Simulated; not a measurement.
# triplet C2F4 at 3 levels

We compute a comparison of 3 runs (UB3LYP/6-31G*, UPBE0/6-31G*, UMP2/6-31G*) of triplet C2F4. 

The results are computed with an electronic-structure code.

41 further runs of the same task are left out: 41 set aside as unsound or not needed.

**What is known from experiment.**

Tetrafluoroethylene, C₂F₄: measured energies and geometry of the free molecule

These values for gaseous C₂F₄ come from reference works. Dissociative photoionization gives 0 K onsets of 13.717 ± 0.007 eV for CF₃⁺ + CF, 13.740 ± 0.01 eV for CF⁺ + CF₃ and 14.16 ± 0.04 eV for CF₂⁺ + CF₂ [1]. The first two channels differ only in which fragment carries the charge, so their separation of 0.023 eV is the difference between the ionization energies of CF and CF₃. The 0 K onset for CF⁺ + CF₂ + F is 17.39 ± 0.06 eV [1]. It lies 3.65 eV above that for CF⁺ + CF₃, which corresponds to the energy needed to remove F from CF₃. Loss of F from excited states, giving C₂F₃⁺, sets in at 15.88 ± 0.03 eV [1]; this onset is better taken as an upper limit to the ground-state reaction energy than as that energy itself.

The first ionization potential is 10.12 eV [2], close to the well-known adiabatic value. A vertical energy calculated at the neutral geometry lies higher, because the C=C bond lengthens on ionization.

The C–F bond length from gas electron diffraction is 1.319 Å [5]. The F–C–F angle is given as 112.4° [4] and as 114° [3]; the latter is an older, rounded value, and the former is preferred.

The compiled formation enthalpies are doubtful. They are −155.5 kcal/mol at 298.15 K and −154.68 kcal/mol at 0 K [7], and −650.6 kJ/mol [6], which is the 298.15 K value in other units and not independent support. All are old and not negative enough: the usual room-temperature value is now about −675 kJ/mol.

Sources

[1] a printed reference work, on dissociative photoionization thermochemistry of fluorinated ethenes
[2] a printed reference work, on ionization potentials of molecular species
[3] a printed reference work, on bond angles and electron pair repulsion in molecules
[4] a printed reference work, on molecular geometry and bond angles from electron pair domains
[5] a printed reference work, on gas-phase molecular structures of organic and organometallic molecules
[6] a printed reference work, on thermochemistry of gases and solids in plasma processing
[7] a printed reference work, on thermochemical properties of small carbon compounds

The runs below aren't set against these values.

**1. The molecule**

C2F4 has 6 atoms, charge 0, and is taken as a triplet. SMILES of the parent species: `FC(F)=C(F)F`. The shape is that of a PBE0-D4/def2-TZVP optimisation. That shape belongs to the parent species and isn't relaxed for this state.

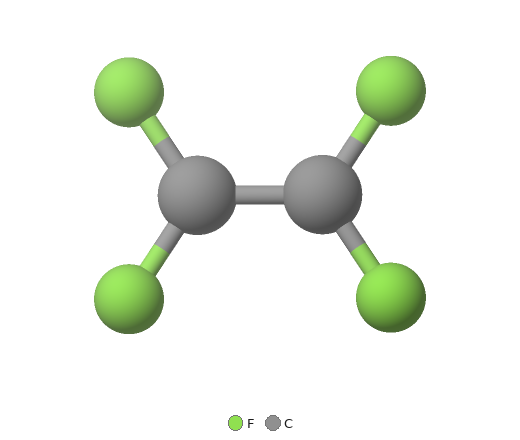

The structure, seen from a chosen angle (fluorine green, carbon grey).

**2. A single-point energy at UB3LYP/6-31G(d) (spherical functions) (run 1)**

input.yaml

```yaml
crystal:
  periodic: [false, false, false]
  atoms:
    - {symbol: F, position_ang: [1.169200, -1.134500, -0.708000]}
    - {symbol: C, position_ang: [0.202500, -0.640200, 0.025700]}
    - {symbol: F, position_ang: [-0.337500, -1.520600, 0.832300]}
    - {symbol: C, position_ang: [-0.188400, 0.618800, -0.041100]}
    - {symbol: F, position_ang: [0.351500, 1.499300, -0.847600]}
    - {symbol: F, position_ang: [-1.155200, 1.113100, 0.692600]}
basis:
  gaussian: {orbitals: 6-31G_st_-spherical.json}
magnetization: {spin_polarized: true, initial_magnetization: 2}
hamiltonian: {xc: {name: B3LYP}}
accuracy: high
output: {orbitals: {seedname: orbitals}}
```

The basis set 6-31G* is read from a file made from the Basis Set Exchange's data (not shown).

On the command line:

```
$ dft run input.yaml --threads 1 --pin off --max-ram 3480MiB --events-out events.jsonl --progress --plain --runs-dir runs
```

What it wrote:

```text
Warning: RAYON_NUM_THREADS=1 ignored (pool sized by the plan → 1); use --threads N
Functional definition: B3LYP
  name "B3LYP"
  parameter a0 = 0.2
  parameter ax = 0.72
  parameter ac = 0.81
  exchange = (1 - a0 - ax)*slater_x + ax*b88_x + a0*exact_x
  correlation = (1 - ac)*vwn_rpa_c + ac*lyp_c
1875 factors; integrals over basis functions are off by at most 3.1e-9 eV
mean field evaluation 1: about -12932.7116 eV, gradient 2.0e1 eV
mean field evaluation 2: about -12932.6363 eV, gradient 2.1e1 eV
mean field evaluation 4: about -12933.8551 eV, gradient 6.5e-1 eV
mean field evaluation 8: about -12934.0651 eV, gradient 2.3e-2 eV
mean field evaluation 16: about -12934.0651 eV, gradient 2.2e-5 eV
mean field -12934.06508301 eV, -475.3181247763 hartree, gradient 3.7e-8 eV, S^2 2.005235; 0 other end points of the search recorded, 0 dependent functions left out
reference -12934.06510514 eV, -475.3181255897 hartree; 25, 23 occupied and 59, 61 virtual orbitals, 1875 factors
Total energy: -12934.06510514 eV, -475.3181255897 hartree
```

Wall time 12 s (1 thread of Arm Neoverse V1, shared host); peak memory 0.39 GiB.

**3. A single-point energy at UPBE0/6-31G(d) (spherical functions) (run 2)**

run.yaml

```yaml
crystal:
  periodic: [false, false, false]
  atoms:
    - {symbol: F, position_ang: [1.169200, -1.134500, -0.708000]}
    - {symbol: C, position_ang: [0.202500, -0.640200, 0.025700]}
    - {symbol: F, position_ang: [-0.337500, -1.520600, 0.832300]}
    - {symbol: C, position_ang: [-0.188400, 0.618800, -0.041100]}
    - {symbol: F, position_ang: [0.351500, 1.499300, -0.847600]}
    - {symbol: F, position_ang: [-1.155200, 1.113100, 0.692600]}
basis:
  gaussian:
    orbitals: 6-31G_st_-spherical.json
magnetization:
  spin_polarized: true
  initial_magnetization: 2
hamiltonian:
  xc: {name: PBE0}
accuracy: high
output:
  orbitals: {seedname: orbitals}
```

The basis set 6-31G* is read from a file made from the Basis Set Exchange's data (not shown).

On the command line:

```
$ dft run run.yaml --threads 1 --pin off --max-ram 3480MiB --events-out events.jsonl --progress --plain --runs-dir runs
```

What it wrote:

```text
Warning: RAYON_NUM_THREADS=1 ignored (pool sized by the plan → 1); use --threads N
Functional definition: PBE0
  name "PBE0"
  parameter a = 0.25
  parameter kappa = 0.804
  parameter beta = 0.06672455060314922
  exchange = (1 - a)*pbe_x(kappa = kappa, mu = beta*pi^2/3) + a*exact_x
  correlation = pbe_c(beta = beta)
1875 factors; integrals over basis functions are off by at most 3.1e-9 eV
mean field evaluation 1: about -12920.6101 eV, gradient 1.8e1 eV
mean field evaluation 2: about -12920.7184 eV, gradient 1.7e1 eV
mean field evaluation 4: about -12921.5569 eV, gradient 6.1e-1 eV
mean field evaluation 8: about -12921.8218 eV, gradient 3.0e-2 eV
mean field evaluation 16: about -12921.8218 eV, gradient 7.1e-5 eV
mean field -12921.82177895 eV, -474.8681916508 hartree, gradient 7.1e-8 eV, S^2 2.006356; 0 other end points of the search recorded, 0 dependent functions left out
reference -12921.82177996 eV, -474.8681916880 hartree; 25, 23 occupied and 59, 61 virtual orbitals, 1875 factors
Total energy: -12921.82177996 eV, -474.8681916880 hartree
```

Wall time 12 s (1 thread of Arm Neoverse V1, shared host); peak memory 0.39 GiB.

**4. The energy at UMP2/6-31G(d) (spherical functions) (run 3)**

in.yaml

```yaml
crystal:
  periodic: [false, false, false]
  atoms:
    - symbol: F
      position_ang: [1.169200, -1.134500, -0.708000]
    - symbol: C
      position_ang: [0.202500, -0.640200, 0.025700]
    - symbol: F
      position_ang: [-0.337500, -1.520600, 0.832300]
    - symbol: C
      position_ang: [-0.188400, 0.618800, -0.041100]
    - symbol: F
      position_ang: [0.351500, 1.499300, -0.847600]
    - symbol: F
      position_ang: [-1.155200, 1.113100, 0.692600]
basis:
  gaussian:
    orbitals: 6-31G_st_-spherical.json
magnetization:
  spin_polarized: true
  initial_magnetization: 2
correlation:
  method: mp2
  frozen_orbitals: {C: 1, F: 1}
accuracy: high
```

The basis set 6-31G* is read from a file made from the Basis Set Exchange's data (not shown).

On the command line:

```
$ dft run in.yaml --threads 1 --pin off --max-ram 3480MiB --events-out events.jsonl --progress --plain --runs-dir runs
```

What it wrote:

```text
Warning: RAYON_NUM_THREADS=1 ignored (pool sized by the plan → 1); use --threads N
Functional definition: HF
  name "HF"
  exchange = exact_x
  correlation = 0
1875 factors; integrals over basis functions are off by at most 3.1e-9 eV
mean field evaluation 1: about -12872.0022 eV, gradient 2.8e1 eV
mean field evaluation 2: about -12872.0130 eV, gradient 2.8e1 eV
mean field evaluation 4: about -12875.0128 eV, gradient 2.9e0 eV
mean field evaluation 8: about -12875.0611 eV, gradient 9.6e-2 eV
mean field evaluation 16: about -12877.6775 eV, gradient 6.4e0 eV
mean field -12878.01609461 eV, -473.2583624440 hartree, gradient 2.8e-8 eV, S^2 2.019550; 1 other end points of the search recorded, 0 dependent functions left out
6 core orbitals not correlated: weight in the atoms' cores, before any rotation towards them, 1.000 or more for the frozen orbitals, at most 0.000 for the correlated occupied ones
reference -12878.01609461 eV, -473.2583624440 hartree; 19, 17 occupied and 59, 61 virtual orbitals, 1875 factors
second order -23.86314236 eV of doubles, -0.00000000 eV of singles
Total energy: -12901.87923696 eV, -474.1353167506 hartree
```

Wall time 4.8 s (1 thread of Arm Neoverse V1, shared host); peak memory 0.3 GiB.

**5. Overview of the runs**

```csv
run,level,frozen core orbitals,energy (Eh),HOMO energy (eV),⟨S²⟩,wall time
1,UB3LYP/6-31G* (spherical functions),–,-475.318126,-1.97,2.005,12 s
2,UPBE0/6-31G* (spherical functions),–,-474.868192,-2.30,2.006,12 s
3,UMP2/6-31G* (spherical functions),6,-474.135317,–,2.020,4.8 s
```

**6. Results**

| quantity | value |
| --- | --- |
| run 3: total energy | -474.13532 Eh |
| run 3: correlation energy (6 core orbitals frozen) | -877.0 mEh |
| run 3: ⟨S²⟩ of the reference determinant | 2.020 |

In words: Totals of different functionals can't be ranked against each other. All runs together took 29 s, the longest 12 s.
